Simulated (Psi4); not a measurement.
# GeH4 (SMILES [GeH4]): CCSD/def2-TZVP

What is the vertical singlet–triplet gap of GeH4 at CCSD/def2-TZVP? 

Program for the calculation: Psi4 1.11.

4 further runs of the same task are left out: 4 that didn't finish.

**Experimental background.**

All the values below are taken from reference works and serve as general checks on a calculation rather than fine tests.

The Ge-H bond length of the tetrahedral molecule is given as 1.5251 Å, from infrared and Raman spectroscopy [2], and as 1.527 Å [1]. The two differ by about 0.002 Å, so either can serve as the reference for a computed geometry.

The fundamentals from vibrational spectroscopy are ν1 (a1) at 2106 cm⁻¹, ν2 (e) at 930.9 cm⁻¹, ν3 (t2) at 2113.6 cm⁻¹ and ν4 (t2) at 819.3 cm⁻¹ [3]. The antisymmetric stretch is also listed at 2114 cm⁻¹ [1]. In these older values the two stretches lie about 8 cm⁻¹ apart; later high-resolution work puts them closer still, within roughly 1 cm⁻¹, so their order is a poor test of a harmonic calculation. Against a static calculation, zero-point motion lengthens the bond by roughly 0.01 Å, and anharmonicity lowers the stretching fundamentals by roughly 80 cm⁻¹ from their harmonic values.

Soft X-ray absorption shows Ge 3p excitation lines at 124.7 and 129.7 eV [4]. These compare with energies of core-excited states, not with ground-state orbital energies.

The ⁷³Ge NMR shift is −283.7 ppm relative to Me4Ge [5], probably measured in the liquid or in solution rather than in the gas, so it is only a rough guide for the free molecule; a computed counterpart needs the shielding of both molecules at the same level of theory.

Two energies call for caution. The proton affinity, for formation of GeH5⁺, is 166.2 kcal/mol from work of 1980 [6]; it is tied to the scale of its time, and the later scale is higher. The first ionisation potential is listed as 11.33 eV [6], an old onset value well above the adiabatic threshold of about 10.5 eV from later photoionisation work, and it is not a sound reference for an adiabatic calculation.

Sources

[1] a printed reference work, on XH stretching frequencies of simple hydrides
[2] a printed reference work, on gas-phase molecular structures, bond lengths and angles
[3] a printed reference work, on vibrational frequencies of small polyatomic molecules
[4] a printed reference work, on synchrotron absorption and photoionization spectroscopy of molecules
[5] a printed reference work, on NMR chemical shifts of germanium, tin and lead
[6] a printed reference work, on gas-phase ion energetics and ionization potentials

The runs below aren't set against these values.

## Step 1: The molecule

The species is GeH4 (5 atoms), meant as a singlet with charge 0. As SMILES, `[GeH4]`. The shape is that of a PBE0-D4/def2-TZVP optimisation.

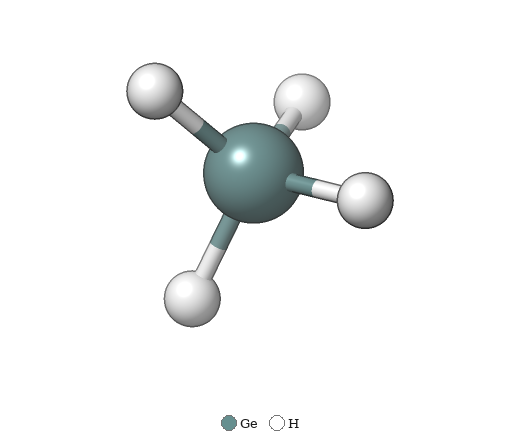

The structure, seen from a chosen angle (germanium teal, hydrogen white).

## Step 2: A single-point energy at CCSD/def2-TZVP

geh4.json reads:

```json
{
  "schema_name": "qcschema_input",
  "schema_version": 1,
  "molecule": {
    "schema_name": "qcschema_molecule",
    "schema_version": 2,
    "symbols": ["Ge", "H", "H", "H", "H"],
    "geometry": [0.00018897, 0.00018897, 0.0, 2.16959456, -1.42919987, 1.2861476, -2.34099272, -0.05669178, 1.70869036, -0.62209784, -1.26441575, -2.53336684, 0.79330703, 2.7503074, -0.46128215],
    "molecular_charge": 0,
    "molecular_multiplicity": 1,
    "fix_symmetry": "c1",
    "fix_com": true,
    "fix_orientation": true
  },
  "driver": "energy",
  "model": {
    "method": "ccsd",
    "basis": "def2-TZVP"
  },
  "keywords": {
    "puream": true,
    "e_convergence": 1e-09,
    "d_convergence": 1e-08,
    "scf_type": "pk",
    "num_frozen_docc": 9
  }
}
```

Started as:

```sh
$ psi4 --qcschema geh4.json -n 1 --memory 1600MB
```

stdout:

```text
[...]
  Running in c1 symmetry.
[...]
  Nuclear repulsion =   45.420424253290960
[...]
  Multiplicity = 1
[...]
  Nalpha       = 18
  Nbeta        = 18
[...]
    Number of basis functions: 72
[...]
   @RHF iter   1: -2076.29544602040005   -2.61463e+00   3.86456e-02 DIIS/ADIIS
[...]
   @RHF iter   9: -2077.67820116310622   -2.95586e-11   7.00148e-09 DIIS
[...]
    Orbital Energies [Eh]
    ---------------------
    Doubly Occupied:
       1A   -405.226008     2A    -52.135156     3A    -46.222628
       4A    -46.222628     5A    -46.222627     6A     -7.179440
       7A     -5.155070     8A     -5.155070     9A     -5.155069
      10A     -1.629346    11A     -1.629344    12A     -1.629342
      13A     -1.625656    14A     -1.625655    15A     -0.738083
      16A     -0.473240    17A     -0.473212    18A     -0.473199
[...]
  @RHF Final Energy: -2077.67820116310622
   => Energetics <=
    Nuclear Repulsion Energy =             45.4204242532909603
    One-Electron Energy =               -2988.2557003705105672
    Two-Electron Energy =                 865.1570749541132272
    Total Energy =                      -2077.6782011631062232
[...]
 Multipole Moments:
 ------------------------------------------------------------------------------------
     Multipole            Electronic (a.u.)      Nuclear  (a.u.)        Total (a.u.)
 ------------------------------------------------------------------------------------
 L = 1.  Multiply by 2.5417464519 to convert [e a0] to [Debye]
 Dipole X            :         -0.0056343            0.0058581            0.0002238
 Dipole Y            :         -0.0058913            0.0060470            0.0001558
 Dipole Z            :         -0.0002172            0.0001890           -0.0000282
 Magnitude           :                                                    0.0002741
[...]
      * MP2 total energy                      = -2077.943774565447256
[...]
      * CCSD total energy                     = -2077.965428761718613
[...]
```

The result, in JSON:

```text
{
 "driver": "energy",
 "model": {
  "method": "ccsd",
  "basis": "def2-TZVP"
 },
 "success": true,
 "return_result": -2077.9654287617186,
 "properties": {
  "calcinfo_nbasis": 72,
  "calcinfo_nmo": 72,
  "calcinfo_nalpha": 18,
  "calcinfo_nbeta": 18,
  "calcinfo_natom": 5,
  "nuclear_repulsion_energy": 45.42042425329096,
  "return_energy": -2077.9654287617186,
  "scf_one_electron_energy": -2988.2557003705106,
  "scf_two_electron_energy": 865.1570749541132,
  "scf_dipole_moment": [0.00022375445847055975, 0.00015577879221127106, -2.821478373435382e-05],
  "scf_total_energy": -2077.678201163106,
  "scf_iterations": 9,
  "mp2_same_spin_correlation_energy": -0.0663991638549836,
  "mp2_opposite_spin_correlation_energy": -0.19917423848421142,
  "mp2_singles_energy": -1.0934940582189813e-27,
  "mp2_doubles_energy": -0.265573402339195,
  "mp2_correlation_energy": -0.265573402339195,
  "mp2_total_energy": -2077.9437745654473,
  "ccsd_same_spin_correlation_energy": -0.06372749031773309,
  "ccsd_opposite_spin_correlation_energy": -0.22350010829291564,
  "ccsd_singles_energy": 0.0,
  "ccsd_doubles_energy": -0.2872275986106487,
  "ccsd_correlation_energy": -0.2872275986106482,
  "ccsd_total_energy": -2077.9654287617186,
  "ccsd_iterations": 15
 }
}
```

Wall time 15 s (1 thread of AMD EPYC 7R43 (Zen 3), shared host); peak memory 0.37 GiB.

## Step 3: The triplet, same level

job.py reads:

```python
import psi4

psi4.set_memory(1600000000)
psi4.set_num_threads(1)
psi4.core.set_output_file('run.log', False)

geom = psi4.geometry("""
0 3
Ge     0.000100     0.000100     0.000000
H      1.148100    -0.756300     0.680600
H     -1.238800    -0.030000     0.904200
H     -0.329200    -0.669100    -1.340600
H      0.419800     1.455400    -0.244100
symmetry c1
no_reorient
no_com
""")

options = {'reference': 'uhf', 'puream': True, 'e_convergence': 1e-09, 'd_convergence': 1e-08, 'scf_type': 'pk', 'num_frozen_docc': 9, 'maxiter': 200}
psi4.set_options(options)

e_tot, wfn = psi4.energy('ccsd/def2-TZVP', return_wfn=True)
print(f'total energy {e_tot:.8f} hartree = {e_tot * 27.211386:.5f} eV')
```

Started as:

```sh
$ python job.py
```

run.log:

```text
[...]
  Running in c1 symmetry.
[...]
  Nuclear repulsion =   45.420424199804401
[...]
  Multiplicity = 3
[...]
  Nalpha       = 19
  Nbeta        = 17
[...]
    Number of basis functions: 72
[...]
   @UHF iter   1: -2076.05710394171319   -2.37629e+00   3.79688e-02 DIIS/ADIIS
[...]
   @UHF iter  22: -2077.37249565951970   -8.18545e-12   7.96416e-09 DIIS
[...]
   @S^2 Observed:                2.005650160E+00
[...]
    Orbital Energies [Eh]
    ---------------------
    Alpha Occupied:
       1A   -405.250480     2A    -52.161524     3A    -46.251571
       4A    -46.246514     5A    -46.246513     6A     -7.209345
       7A     -5.191726     8A     -5.178277     9A     -5.178275
      10A     -1.666069    11A     -1.655676    12A     -1.655674
      13A     -1.648048    14A     -1.648044    15A     -0.841305
      16A     -0.627187    17A     -0.495784    18A     -0.495767
      19A     -0.140180
    Alpha Virtual:
      20A      0.130836    21A      0.130858    22A      0.136252
      23A      0.241641    24A      0.264644    25A      0.264656
[...]
  @UHF Final Energy: -2077.37249565951970
   => Energetics <=
    Nuclear Repulsion Energy =             45.4204241998044012
    One-Electron Energy =               -2987.0142492771060461
    Two-Electron Energy =                 864.2213294177819307
    Total Energy =                      -2077.3724956595197000
  UHF NO Occupations:
  HONO-2 :   17  A 1.9977810
  HONO-1 :   18  A 1.0000000
[...]
 Multipole Moments:
 ------------------------------------------------------------------------------------
     Multipole            Electronic (a.u.)      Nuclear  (a.u.)        Total (a.u.)
 ------------------------------------------------------------------------------------
 L = 1.  Multiply by 2.5417464519 to convert [e a0] to [Debye]
 Dipole X            :         -0.2988018            0.0058582           -0.2929437
 Dipole Y            :         -0.0136418            0.0060471           -0.0075947
 Dipole Z            :          0.2136163            0.0001890            0.2138053
 Magnitude           :                                                    0.3627484
[...]
      * MP2 total energy                      = -2077.630906936200972
[...]
      * CCSD total energy                     = -2077.650285858348980
```

On the terminal:

```text
total energy -2077.65028586 hartree = -56535.74390 eV
```

Run time: 37 s. Hardware: 1 thread of AMD EPYC 7R43 (Zen 3), shared host; peak memory 0.37 GiB.

## Step 4: What came out

Level: CCSD/def2-TZVP, 9 core orbitals frozen.

| quantity | value |
| --- | --- |
| singlet: total energy | -2077.96543 Eh |
| singlet: HOMO energy (Hartree–Fock orbitals) | -12.88 eV |
| singlet: LUMO energy (Hartree–Fock orbitals) | 4.09 eV |
| singlet: HOMO–LUMO gap (Hartree–Fock orbitals) | 16.97 eV |
| singlet: correlation energy (9 core orbitals frozen) | -287.2 mEh |
| singlet: T1 diagnostic | 0.012 |
| triplet: total energy | -2077.65029 Eh |
| triplet: HOMO energy (Hartree–Fock orbitals) (highest over α and β) | -3.81 eV |
| triplet: LUMO energy (Hartree–Fock orbitals) (lowest over α and β) | -2.79 eV |
| triplet: correlation energy (9 core orbitals frozen) | -277.8 mEh |
| triplet: ⟨S²⟩ of the reference determinant | 2.006 |
| triplet: T1 diagnostic | 0.025 |
| vertical energy of the triplet above the singlet | 8.575 eV |

In words: At this shape the triplet lies 8.58 eV (198 kcal/mol) above the singlet.
